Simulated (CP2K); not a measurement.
# PH (SMILES [PH]): U-r2SCAN/TZV2P-MOLOPT-SCAN-GTH (core potential)

Aim: the vertical ionisation energy of PH at U-r2SCAN/TZV2P-MOLOPT-SCAN-GTH (core potential), from 2 runs. 

The results are computed with CP2K 2026.2.

2 further runs of the same task are left out: 1 that didn't finish, 1 set aside as unsound or not needed.

**Experimental background.**

The values here are for the free PH radical in the gas phase and its deuterated form PD, all taken from reference works. For the X ³Σ⁻ ground state, an equilibrium P–H bond length of 1.422 Å is tabulated [2]. Rotational analysis of the emission bands of ³¹P²H gives r₀ = 1.429 Å in the same state and 1.461 Å in the excited A ³Π state [3], so the bond lengthens by 0.032 Å on excitation. The r₀ values are effective lengths for the lowest vibrational level and include zero-point motion, which makes them longer than the equilibrium length by roughly 0.01 Å.

The rotational constants B₀, from the electronic emission spectrum, are 8.412 cm⁻¹ (X ³Σ⁻) and 8.025 cm⁻¹ (A ³Π) for ³¹P¹H, and 4.363 and 4.175 cm⁻¹ for the same two states of ³¹P²H [3]. Deuteration nearly halves B₀ because it almost doubles the reduced mass, while the drop from X to A in both isotopologues reflects the longer bond of the excited state. These constants also refer to the lowest vibrational level, and so lie slightly below the equilibrium constants.

The harmonic frequency ωₑ of the ground state is tabulated as 2380 cm⁻¹ [2], but this is an old value, and later measurements give about 2365 cm⁻¹. The electron affinity of the neutral radical is 1.03 eV [1].

Sources

[1] a printed reference work, on molecular dipole moments, polarizabilities and electron affinities
[2] a printed reference work, on ab initio calculations of small molecule properties
[3] a printed reference work, on spectroscopic constants of diatomic molecules

The runs below aren't set against these values.

### Step 1. The molecule

PH: 2 atoms, total charge 0, spin state triplet. As SMILES, `[PH]`. The shape is that of a PBE0-D4/def2-TZVP optimisation.

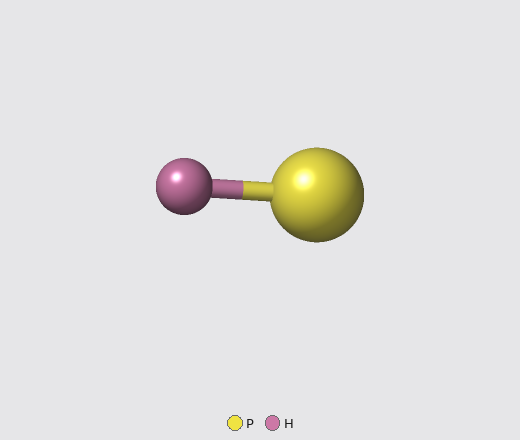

The structure, seen from a chosen angle (phosphorus yellow, hydrogen pink).

### Step 2. A single-point energy at U-r2SCAN/TZV2P-MOLOPT-SCAN-GTH (core potential)

File molecule.xyz:

```xyz
2

P      0.000000     0.000000    -0.014610
H      0.000000     0.000000     1.413680
```

File mol.inp:

```
&global
   project mol
   run_type ENERGY
   print_level MEDIUM
&end global

&force_eval
   method Quickstep
   &dft
      basis_set_file_name BASIS_MOLOPT_UZH
      potential_file_name POTENTIAL_UZH
      multiplicity 3
      uks T
      &qs
         method GPW
         eps_default 1.0E-10
      &end qs
      # plane-wave cutoff in Ry
      &mgrid
         cutoff 550
         rel_cutoff 50
         ngrids 4
      &end mgrid
      # isolated system
      &poisson
         periodic NONE
         poisson_solver MULTIPOLE
      &end poisson
      # self-consistent field
      &scf
         scf_guess ATOMIC
         eps_scf 1.0E-06
         max_scf 50
         &ot
            minimizer DIIS
            preconditioner FULL_ALL
         &end ot
         &outer_scf
            eps_scf 1.0E-06
            max_scf 8
         &end outer_scf
      &end scf
      # exchange and correlation
      &xc
         &xc_functional
            &mgga_x_r2scan
            &end mgga_x_r2scan
            &mgga_c_r2scan
            &end mgga_c_r2scan
         &end xc_functional
      &end xc
      # extra output
      &print
         &moments
            periodic F
            reference COM
            max_moment 1
         &end moments
         &mo_cubes
            nlumo 3
            nhomo -1
            write_cube F
         &end mo_cubes
         &hirshfeld OFF
         &end hirshfeld
      &end print
   &end dft
   &subsys
      # vacuum box
      &cell
         abc 7 7 8.4
         periodic NONE
      &end cell
      &topology
         coord_file_name molecule.xyz
         coord_file_format XYZ
         &center_coordinates
         &end center_coordinates
      &end topology
      &kind P
         basis_set TZV2P-MOLOPT-SCAN-GTH-q5
         potential GTH-SCAN-q5
      &end kind
      &kind H
         basis_set TZV2P-MOLOPT-SCAN-GTH-q1
         potential GTH-SCAN-q1
      &end kind
   &end subsys
&end force_eval
```

On the command line:

```sh
$ OMP_NUM_THREADS=1 cp2k.psmp mol.inp > mol.out
```

The log of the run, shortened:

```text
CP2K| version string:                                       CP2K version 2026.2
[...]
 GLOBAL| Method name                                                        CP2K
[...]
 GLOBAL| Run type                                                         ENERGY
[...]
 DFT| Spin unrestricted (spin-polarized) Kohn-Sham calculation               UKS
 DFT| Multiplicity                                                             3
[...]
 DFT| Charge                                                                   0
[...]
 FUNCTIONAL| MGGA_X_R2SCAN:
[...]
 FUNCTIONAL| MGGA_C_R2SCAN:
[...]
 QS| Method:                                                                 GPW
[...]
 QS| Density cutoff [a.u.]:                                                275.0
[...]
 QS| Relative density cutoff [a.u.]:                                        25.0
[...]
                             - Atoms:                                          2
[...]
                             - Spherical basis functions:                     43
[...]
 Number of electrons:                                                          4
[...]
     1 OT DIIS     0.15E+00    1.6     0.07093296        -6.6103484637 -6.61E+00
[...]
    20 OT DIIS     0.15E+00    1.8     0.00000084        -7.0845128706 -1.38E-10
  *** SCF run converged in    20 steps ***
[...]
  Overlap energy of the core charge distribution:               0.00000002680090
  Self energy of the core charge distribution:                -17.73449081334153
  Core Hamiltonian energy:                                      3.93420964596713
  Hartree energy:                                               8.67334943348454
  Exchange-correlation energy:                                 -1.95758116353700
  Total energy:                                                -7.08451287062595
[...]
                     Mulliken Population Analysis
 #  Atom  Element  Kind  Atomic population (alpha,beta) Net charge  Spin moment
       1     P        1         3.505529     1.500168    -0.005697     2.005361
       2     H        2         0.494471     0.499832     0.005697    -0.005361
 # Total charge and spin        4.000000     2.000000    -0.000000     2.000000
[...]
  Dipole moment [Debye]
    X=  0.4548033E-05 Y= -0.2322758E-05 Z=  0.5039234E+00  Total=      0.5039234
[...]
 WARNING : did not converge in ot_eigensolver
 number of iterations          299  exceeded maximum
 current gradient / target gradient   2.0970073440857749E-005  /    1.0000000000000001E-005
[...]
 HOMO - LUMO gap [eV] :    4.814648
 ENERGY| Total FORCE_EVAL ( QS ) energy [hartree]             -7.084512870625946
[...]
```

It took 40 s on 1 thread of Arm Neoverse V2, shared host; peak memory 0.76 GiB.

### Step 3. The doublet cation, same level

molecule.xyz is that of step 2.

File calc.inp:

```
&GLOBAL
    PROJECT_NAME calc
    RUN_TYPE ENERGY
    PRINT_LEVEL MEDIUM
&END GLOBAL

&FORCE_EVAL
    METHOD QUICKSTEP
    &DFT
        BASIS_SET_FILE_NAME BASIS_MOLOPT_UZH
        POTENTIAL_FILE_NAME POTENTIAL_UZH
        CHARGE 1
        MULTIPLICITY 2
        SPIN_POLARIZED T
        ! Quickstep
        &QS
            METHOD GPW
            EPS_DEFAULT 1.0E-10
        &END QS
        ! plane-wave cutoff in Ry
        &MGRID
            CUTOFF 550
            REL_CUTOFF 50
            NGRIDS 4
        &END MGRID
        &POISSON
            PERIODIC NONE
            POISSON_SOLVER MULTIPOLE
        &END POISSON
        &SCF
            SCF_GUESS ATOMIC
            EPS_SCF 1.0E-06
            MAX_SCF 40
            &OT
                MINIMIZER CG
                PRECONDITIONER FULL_SINGLE_INVERSE
                LINESEARCH 3PNT
            &END OT
            &OUTER_SCF
                EPS_SCF 1.0E-06
                MAX_SCF 10
            &END OUTER_SCF
        &END SCF
        &XC
            &XC_FUNCTIONAL
                &MGGA_X_R2SCAN
                &END MGGA_X_R2SCAN
                &MGGA_C_R2SCAN
                &END MGGA_C_R2SCAN
            &END XC_FUNCTIONAL
        &END XC
        ! extra output
        &PRINT
            &MOMENTS
                PERIODIC F
                REFERENCE COM
                MAX_MOMENT 1
            &END MOMENTS
            &MO_CUBES
                NLUMO 3
                NHOMO -1
                WRITE_CUBE F
            &END MO_CUBES
            &HIRSHFELD OFF
            &END HIRSHFELD
        &END PRINT
    &END DFT
    ! atoms, cell and kinds
    &SUBSYS
        &CELL
            ABC 7 7 8.4
            PERIODIC NONE
        &END CELL
        &TOPOLOGY
            COORD_FILE_NAME molecule.xyz
            COORD_FILE_FORMAT XYZ
            &CENTER_COORDINATES
            &END CENTER_COORDINATES
        &END TOPOLOGY
        &KIND P
            BASIS_SET TZV2P-MOLOPT-SCAN-GTH-q5
            POTENTIAL GTH-SCAN-q5
        &END KIND
        &KIND H
            BASIS_SET TZV2P-MOLOPT-SCAN-GTH-q1
            POTENTIAL GTH-SCAN-q1
        &END KIND
    &END SUBSYS
&END FORCE_EVAL
```

On the command line:

```sh
$ OMP_NUM_THREADS=1 cp2k.psmp calc.inp > calc.out
```

The log of the run, shortened:

```text
CP2K| version string:                                       CP2K version 2026.2
[...]
 GLOBAL| Method name                                                        CP2K
[...]
 GLOBAL| Run type                                                         ENERGY
[...]
 DFT| Spin unrestricted (spin-polarized) Kohn-Sham calculation               UKS
 DFT| Multiplicity                                                             2
[...]
 DFT| Charge                                                                   1
[...]
 FUNCTIONAL| MGGA_X_R2SCAN:
[...]
 FUNCTIONAL| MGGA_C_R2SCAN:
[...]
 QS| Method:                                                                 GPW
[...]
 QS| Density cutoff [a.u.]:                                                275.0
[...]
 QS| Relative density cutoff [a.u.]:                                        25.0
[...]
                             - Atoms:                                          2
[...]
                             - Spherical basis functions:                     43
[...]
 Number of electrons:                                                          3
[...]
     1 OT CG       0.64E-01    1.7     0.08999968        -6.0811238267 -6.08E+00
[...]
    12 OT CG       0.31E+00    1.8     0.00000084        -6.7014569264 -1.40E-10
  *** SCF run converged in    12 steps ***
[...]
  Overlap energy of the core charge distribution:               0.00000002680090
  Self energy of the core charge distribution:                -17.73449081334153
  Core Hamiltonian energy:                                      3.64178713515936
  Hartree energy:                                               9.04979312203485
  Exchange-correlation energy:                                 -1.65854639705217
  Total energy:                                                -6.70145692639859
[...]
                     Mulliken Population Analysis
 #  Atom  Element  Kind  Atomic population (alpha,beta) Net charge  Spin moment
       1     P        1         2.526033     1.537603     0.936364     0.988430
       2     H        2         0.473967     0.462397     0.063636     0.011570
 # Total charge and spin        3.000000     2.000000     1.000000     1.000000
[...]
  Dipole moment [Debye]
    X= -0.4677624E-05 Y= -0.1067161E-04 Z=  0.9040401E+00  Total=      0.9040401
[...]
 HOMO - LUMO gap [eV] :    3.041238
 ENERGY| Total FORCE_EVAL ( QS ) energy [hartree]             -6.701456926398588
[...]
```

Wall time 6 min (1 thread of Arm Neoverse V2, shared host); peak memory 0.76 GiB.

### Step 4. Outcome

Level: U-r2SCAN/TZV2P-MOLOPT-SCAN-GTH (core potential).

| quantity | value |
| --- | --- |
| triplet PH: total energy | -7.08451 Eh |
| triplet PH: dipole moment | 0.50 D |
| triplet PH: HOMO energy (highest over α and β) | -6.54 eV |
| triplet PH: LUMO energy (lowest over α and β) | -3.21 eV |
| triplet PH: ⟨S²⟩ | 2.015 |
| doublet cation: total energy | -6.70146 Eh |
| doublet cation: HOMO energy (highest over α and β) | -15.12 eV |
| doublet cation: LUMO energy (lowest over α and β) | -13.95 eV |
| doublet cation: ⟨S²⟩ | 0.762 |
| vertical ionisation energy (to the doublet cation) | 10.423 eV |

The vertical ionisation energy comes to 10.42 eV (1006 kJ/mol).
